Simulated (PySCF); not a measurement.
**LiI (Lithium Iodide): CCSDT/STO-3G**

Aim: the vertical singlet–triplet gap of LiI (Lithium Iodide) at CCSDT/STO-3G, from 2 runs. 

The calculation is run with PySCF 2.14.0.

18 further runs of the same task are left out: 5 that didn't finish, 13 set aside as unsound or not needed.

**Experimental background.**

Lithium iodide, free LiI molecule

The values below are compiled reference values for the diatomic molecule in the gas phase, not for the rock-salt solid. In the $X\,^1\Sigma^+$ ground state the equilibrium bond length from molecular spectroscopy is $2.392$ Å [2], given elsewhere as $2.39$ Å [3]. The rotational constant $B_e$ is $0.4432\ \mathrm{cm^{-1}}$ [2], which matches this bond length for $^{7}\mathrm{Li}^{127}\mathrm{I}$.

The harmonic wavenumber $\omega_e$ is $498.2\ \mathrm{cm^{-1}}$ [2], and the stretching wavenumber of $498\ \mathrm{cm^{-1}}$ tabulated elsewhere [1] is the same harmonic constant, not the observed fundamental. A calculated harmonic value compares directly with $\omega_e$; anharmonicity puts the observed fundamental lower, by roughly $7\ \mathrm{cm^{-1}}$.

For the electric dipole moment, the tabulated values are $7.39$ D [3], $7.428$ D [4] and $7.43$ D [5], a spread of about $0.04$ D. The lowest appears to be the dipole moment at the equilibrium bond length, whereas the other two correspond to the vibrational ground state, so the difference is largely one of definition.

The bond dissociation energy is $347\ \mathrm{kJ\,mol^{-1}}$ [6]. Spin-orbit coupling matters here, because it lowers the ground level of the free iodine atom much more than it lowers the closed-shell molecule. A calculation that omits it therefore overestimates the dissociation energy, by roughly $30\ \mathrm{kJ\,mol^{-1}}$. Zero-point vibration makes the dissociation energy at absolute zero smaller than the static well depth by a further $3\ \mathrm{kJ\,mol^{-1}}$ or so.

The nuclear quadrupole coupling constant $eqQ$ of $^{127}\mathrm{I}$ is tabulated as $-198.2$ MHz [8], and its magnitude as $198.15$ MHz [7]. Both are old values, and later measurements give a slightly smaller magnitude, by roughly 2 %, so these values should not be used to judge a calculated electric field gradient more closely than that.

Sources

[1] a printed reference work, on vibrational frequencies versus valence and coordination number
[2] a printed reference work, on spectroscopic constants of diatomic molecules
[3] a printed reference work, on thermodynamic properties and molecular dipole moments tables
[4] a printed reference work, on electric dipole moments of small molecules
[5] a printed reference work, on bond lengths and dipole moments of small molecules
[6] a printed reference work, on melting points, boiling points and bond dissociation energies
[7] a printed reference work, on nuclear quadrupole coupling in diatomic halides
[8] a printed reference work, on nuclear quadrupole coupling constants in molecules

The runs below aren't set against these values.

## 1. The structure to begin with

The species is LiI (2 atoms), meant as a singlet with charge 0. SMILES: `[Li][I]`. Geometry: the measured bond length.

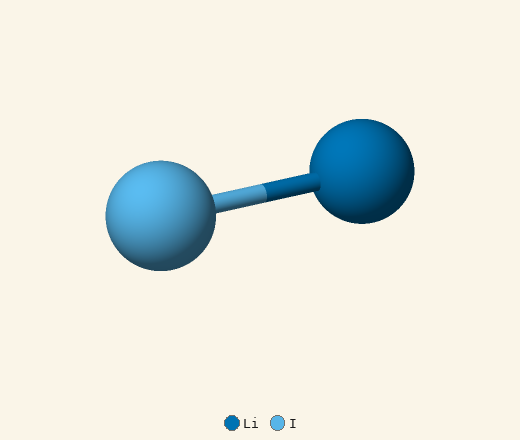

The structure, seen from a chosen angle (lithium blue, iodine blue).

## 2. The energy at CCSDT/STO-3G

The input, run.py:

```python
from pyscf import gto, cc

molecule = gto.Mole()
molecule.atom = '''
Li     0.000000     0.000000     0.000000
I      0.000000     0.000000     4.520081
'''
molecule.unit = 'bohr'
molecule.max_memory = 1860
molecule.basis = 'sto-3g'
molecule.verbose = 4
molecule.build()

mf = molecule.RHF()
mf.conv_tol = 1e-10
mf.kernel()
if not mf.converged:
    mf = mf.newton().run(mf.mo_coeff, mf.mo_occ)

mycc = cc.CCSDT(mf, frozen=18)
mycc.kernel()
energy = mycc.e_tot
print('Final energy', energy)
```

Run with:

```
$ OMP_NUM_THREADS=1 python run.py
```

Output:

```text
PySCF version 2.14.0

[INPUT] num. atoms = 2
[INPUT] num. electrons = 56
[INPUT] charge = 0
[INPUT] spin (= nelec alpha-beta = 2S) = 0
[INPUT] symmetry False subgroup None
[INPUT] Mole.unit = bohr
[INPUT] Symbol           X                Y                Z      unit          X                Y                Z       unit  Magmom
[INPUT]  1 Li     0.000000000000   0.000000000000   0.000000000000 AA    0.000000000000   0.000000000000   0.000000000000 Bohr   0.0
[INPUT]  2 I      0.000000000000   0.000000000000   2.391923856712 AA    0.000000000000   0.000000000000   4.520081000000 Bohr   0.0

nuclear repulsion = 35.1763607776055
number of shells = 14
number of NR pGTOs = 96
number of NR cGTOs = 32
basis = sto-3g
ecp = {}

[... 35 lines left out ...]
converged SCF energy = -6858.11865540718
[... 16 lines left out ...]
WARN: A large `blksize` is being used, which may cause large memory consumption
[... 12 lines left out ...]
Init t2, MP2 energy = -6858.132190329748  E_corr(MP2) -0.013534922570
[... 13 lines left out ...]
RCCSDT converged
[... 3 lines left out ...]
Final energy -6858.137079444992
```

Run time: 1.2 s. Hardware: 1 thread of Arm Neoverse V2, shared host; peak memory 0.12 GiB.

## 3. The triplet, same level

The input, input.py:

```python
from pyscf import gto, cc

mol = gto.M(
    atom='Li 0.000000 0.000000 0.000000; I 0.000000 0.000000 2.391924',
    spin=2,
    basis='sto-3g',
    max_memory=1860,
    verbose=4,
)

mf = mol.UHF()
mf.conv_tol = 1e-10
mf.kernel()
if not mf.converged:
    mf = mf.newton().run(mf.mo_coeff, mf.mo_occ)

mycc = cc.CCSDT(mf, frozen=18)
mycc.kernel()
e_tot = mycc.e_tot
print('Final energy', e_tot)
```

Run with:

```
$ OMP_NUM_THREADS=1 python input.py
```

Output:

```text
PySCF version 2.14.0

[INPUT] num. atoms = 2
[INPUT] num. electrons = 56
[INPUT] charge = 0
[INPUT] spin (= nelec alpha-beta = 2S) = 2
[INPUT] symmetry False subgroup None
[INPUT] Mole.unit = angstrom
[INPUT] Symbol           X                Y                Z      unit          X                Y                Z       unit  Magmom
[INPUT]  1 Li     0.000000000000   0.000000000000   0.000000000000 AA    0.000000000000   0.000000000000   0.000000000000 Bohr   0.0
[INPUT]  2 I      0.000000000000   0.000000000000   2.391924000000 AA    0.000000000000   0.000000000000   4.520081270774 Bohr   0.0

nuclear repulsion = 35.1763586703758
number of shells = 14
number of NR pGTOs = 96
number of NR cGTOs = 32
basis = sto-3g
ecp = {}

[... 19 lines left out ...]
WARN: beta  nocc = 27  HOMO -0.630109306135413 >= LUMO -0.630109306135401
[... 1 line left out ...]
WARN: HOMO -0.12459729462625 >= LUMO -0.630109306135401
[... 34 lines left out ...]
converged SCF energy = -6858.01295259842  <S^2> = 2.0009109  2S+1 = 3.0006072
[... 17 lines left out ...]
WARN: A large `blksize_v_aaa` is being used, which may cause large memory consumption
[... 3 lines left out ...]
WARN: A large `blksize_v_aab` is being used, which may cause large memory consumption
[... 10 lines left out ...]
Init t2, MP2 energy = -0.00366878056148467
[... 17 lines left out ...]
UCCSDT converged
[... 3 lines left out ...]
Final energy -6858.018699823372
```

Wall time 2.3 s (1 thread of Arm Neoverse V2, shared host); peak memory 0.12 GiB.

## 4. What came out

Level: CCSDT/STO-3G, 18 core orbitals frozen.

| quantity | value |
| --- | --- |
| singlet: total energy | -6858.13708 Eh |
| singlet: dipole moment (Hartree–Fock density) | 4.84 D |
| singlet: HOMO energy (Hartree–Fock orbitals) | -6.83 eV |
| singlet: LUMO energy (Hartree–Fock orbitals) | 1.95 eV |
| singlet: HOMO–LUMO gap (Hartree–Fock orbitals) | 8.78 eV |
| singlet: correlation energy (18 core orbitals frozen) | -18.4 mEh |
| singlet: T1 diagnostic | 0.013 |
| triplet: total energy | -6858.01870 Eh |
| triplet: dipole moment (Hartree–Fock density) | 5.81 D |
| triplet: HOMO energy (Hartree–Fock orbitals) (highest over α and β) | -3.47 eV |
| triplet: LUMO energy (Hartree–Fock orbitals) (lowest over α and β) | -0.77 eV |
| triplet: correlation energy (18 core orbitals frozen) | -5.7 mEh |
| triplet: ⟨S²⟩ of the reference determinant | 2.001 |
| triplet: T1 diagnostic | 0.004 |
| vertical energy of the triplet above the singlet | 3.221 eV |

At this shape the triplet lies 3.22 eV (311 kJ/mol) above the singlet. In a minimal basis such a difference can be off by several eV, whatever the method. Relativity is left out (singlet) although the molecule holds a heavy atom. Relativity is left out (triplet) although the molecule holds a heavy atom.
